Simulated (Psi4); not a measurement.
# SiH3 (silyl radical) at UMP2/6-31G (density fitting, density fitting for correlation, sweep point 3)

What is the vertical doublet–quartet gap of SiH3 (silyl radical) at UMP2/6-31G (density fitting, density fitting for correlation, sweep point 3)? 

The calculation is run with Psi4 1.11.

**What is known from experiment.**

The silyl radical is a pyramid of $C_{3v}$ symmetry with three Si–H bonds and an unpaired electron in a silicon orbital of mixed 3s and 3p character; the values below are compiled ones from reference works. The 3p part of that orbital appears in ESR of the radical isolated in krypton, where the $^{29}\mathrm{Si}$ anisotropic coupling constant $B$ has a magnitude of $24$ G [5]. The isotropic $^{1}\mathrm{H}$ coupling of the matrix-trapped radical is $8.1$ G [6]. In krypton the radical rotates, and the observed $g_\perp = 2.005$ and $g_\parallel = 2.007$ [5] are motional averages, not the principal values of a fixed molecule.

The pyramid inverts through a planar form, and its umbrella mode $\nu_2$ ($A_1$) lies at $727.9\ \mathrm{cm^{-1}}$ in the gas [4]. This is an anharmonic interval in a double-well potential, so a harmonic frequency computed at the pyramidal minimum should lie above it.

For the energy of the bonds, the enthalpy of formation of the gas at $298$ K is given as $205.4 \pm 13$ kJ/mol [1] and as $200.4 \pm 2.5$ kJ/mol [2], which agree within their uncertainties. The $\mathrm{H_2Si{-}H}$ dissociation energy is listed as $268$ kJ/mol [3], which is low against the usual value of about $290$ kJ/mol and is doubtful as a benchmark. Adding an electron to the half-filled orbital releases $1.406$ eV, the electron affinity [3].

Sources

[1] a printed reference work, on heats of formation of free radicals
[2] a printed reference work, on enthalpies of formation of free radicals
[3] a printed reference work, on structure and properties of AH3 type molecules
[4] a printed reference work, on vibrational frequencies of pyramidal XH3 molecules
[5] a printed reference work, on ESR of matrix-isolated Group IV hydride radicals
[6] a printed reference work, on EPR hyperfine couplings of small inorganic radicals

This is context; the session makes no direct comparison.

### Step 1. The molecule

SiH3: 4 atoms, total charge 0, spin state doublet. SMILES: `[SiH3]`. The coordinates come from a PBE0-D4/def2-TZVP relaxation.

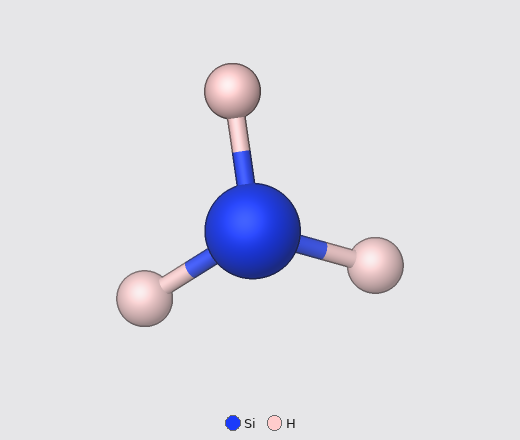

The structure, seen from a chosen angle (silicon blue, hydrogen pink).

### Step 2. The energy at UMP2/6-31G (density fitting, density fitting for correlation, sweep point 3)

job.dat

```
memory 1600 mb

molecule mol {
  0 2
  Si     0.55516374    -0.05083363    -0.30997178
  H      1.05664036     1.25723479     2.12386319
  H     -0.42337424    -2.64873462     0.11362923
  H     -1.18842986     1.44233346    -1.92750175
  units bohr
  symmetry c1
}

set globals {
  basis 6-31G
  reference uhf
  puream true
  scf_type df
  num_frozen_docc 5
  maxiter 100
}

e = energy('mp2')
```

The run is started by

```bash
$ psi4 -n 1 job.dat job.out
```

job.out:

```text
[...]
  Running in c1 symmetry.
[...]
  Nuclear repulsion =   15.603296027937279
[...]
  Multiplicity = 2
[...]
  Nalpha       = 9
  Nbeta        = 8
[...]
    Number of basis functions: 19
[...]
   @DF-UHF iter   1:  -290.55850263541294   -5.13028e-01   3.84260e-03 ADIIS/DIIS
[...]
   @DF-UHF iter  11:  -290.56685365768413   -5.68434e-14   1.87932e-09 DIIS
[...]
   @S^2 Observed:                7.551725417E-01
[...]
    Orbital Energies [Eh]
    ---------------------
    Alpha Occupied:
       1A    -68.783174     2A     -6.151750     3A     -4.262355
       4A     -4.254165     5A     -4.254165     6A     -0.743175
       7A     -0.488175     8A     -0.488173     9A     -0.333827
    Alpha Virtual:
      10A      0.164444    11A      0.164445    12A      0.228481
      13A      0.279228    14A      0.370937    15A      0.375419
      16A      0.375419    17A      1.175574    18A      1.218889
      19A      1.218890
    Beta Occupied:
[...]
  @DF-UHF Final Energy:  -290.56685365768413
   => Energetics <=
    Nuclear Repulsion Energy =             15.6032960279372794
    One-Electron Energy =                -433.2758467603065355
    Two-Electron Energy =                 127.1056970746850823
    Total Energy =                       -290.5668536576841916
  UHF NO Occupations:
  HONO-2 :    7  A 1.9993064
  HONO-1 :    8  A 1.9988002
[...]
 Multipole Moments:
 ------------------------------------------------------------------------------------
     Multipole            Electronic (a.u.)      Nuclear  (a.u.)        Total (a.u.)
 ------------------------------------------------------------------------------------
 L = 1.  Multiply by 2.5417464519 to convert [e a0] to [Debye]
 Dipole X            :          1.0830636           -0.9933632            0.0897004
 Dipole Y            :         -0.0991732            0.0909574           -0.0082158
 Dipole Z            :         -0.6047378            0.5546458           -0.0500920
 Magnitude           :                                                    0.1030673
[...]
```

It took 1.3 s on 1 thread of Intel Xeon 6975P-C (Granite Rapids), shared host; peak memory 0.18 GiB.

### Step 3. The quartet at the same level

job.inp

```
memory 1.6 GB

molecule molecule1 {
  0 4
  Si     0.55516374    -0.05083363    -0.30997178
  H      1.05664036     1.25723479     2.12386319
  H     -0.42337424    -2.64873462     0.11362923
  H     -1.18842986     1.44233346    -1.92750175
  units bohr
  symmetry c1
}

set basis 6-31G
set reference uhf
set puream true
set scf_type df
set num_frozen_docc 5
set maxiter 100

E, wfn = energy("mp2", return_wfn=True)
```

The run is started by

```bash
$ psi4 -i job.inp -o job.out -n 1
```

job.out:

```text
[...]
  Running in c1 symmetry.
[...]
  Nuclear repulsion =   15.603296027937279
[...]
  Multiplicity = 4
[...]
  Nalpha       = 10
  Nbeta        = 7
[...]
    Number of basis functions: 19
[...]
   @DF-UHF iter   1:  -290.19657577427955   -1.51101e-01   7.41785e-03 ADIIS/DIIS
[...]
   @DF-UHF iter  20:  -290.24442178778867   -9.09495e-13   5.88042e-09 DIIS
[...]
   @S^2 Observed:                3.755010462E+00
[...]
    Orbital Energies [Eh]
    ---------------------
    Alpha Occupied:
       1A    -68.793206     2A     -6.168774     3A     -4.279870
       4A     -4.273982     5A     -4.266094     6A     -0.843171
       7A     -0.630998     8A     -0.513497     9A     -0.368574
      10A     -0.135615
    Alpha Virtual:
      11A      0.138849    12A      0.178441    13A      0.249675
      14A      0.327667    15A      0.352332    16A      0.353087
      17A      1.015562    18A      1.170438    19A      1.194165
    Beta Occupied:
[...]
  @DF-UHF Final Energy:  -290.24442178778867
   => Energetics <=
    Nuclear Repulsion Energy =             15.6032960279372794
    One-Electron Energy =                -432.6222685066697977
    Two-Electron Energy =                 126.7745506909438689
    Total Energy =                       -290.2444217877886103
  UHF NO Occupations:
  HONO-2 :    8  A 1.0000000
  HONO-1 :    9  A 1.0000000
[...]
 Multipole Moments:
 ------------------------------------------------------------------------------------
     Multipole            Electronic (a.u.)      Nuclear  (a.u.)        Total (a.u.)
 ------------------------------------------------------------------------------------
 L = 1.  Multiply by 2.5417464519 to convert [e a0] to [Debye]
 Dipole X            :          1.0967614           -0.9933632            0.1033982
 Dipole Y            :          0.2508776            0.0909574            0.3418350
 Dipole Z            :          0.0917755            0.5546458            0.6464213
 Magnitude           :                                                    0.7385140
[...]
```

Run time: 1.5 s. Hardware: 1 thread of Intel Xeon 6975P-C (Granite Rapids), shared host; peak memory 0.18 GiB.

### Step 4. Results

Level: UMP2/6-31G (density fitting, density fitting for correlation, sweep point 3), 5 core orbitals frozen.

| quantity | value |
| --- | --- |
| doublet: total energy | -290.61547 Eh |
| doublet: HOMO energy (Hartree–Fock orbitals) (highest over α and β) | -9.08 eV |
| doublet: LUMO energy (Hartree–Fock orbitals) (lowest over α and β) | 1.00 eV |
| doublet: correlation energy (5 core orbitals frozen) | -48.6 mEh |
| doublet: ⟨S²⟩ of the reference determinant | 0.755 |
| quartet: total energy | -290.28425 Eh |
| quartet: HOMO energy (Hartree–Fock orbitals) (highest over α and β) | -3.69 eV |
| quartet: LUMO energy (Hartree–Fock orbitals) (lowest over α and β) | -2.85 eV |
| quartet: correlation energy (5 core orbitals frozen) | -39.8 mEh |
| quartet: ⟨S²⟩ of the reference determinant | 3.755 |
| vertical energy of the quartet above the doublet | 9.013 eV |

What this shows: At this shape the quartet lies 9.01 eV (208 kcal/mol) above the doublet.
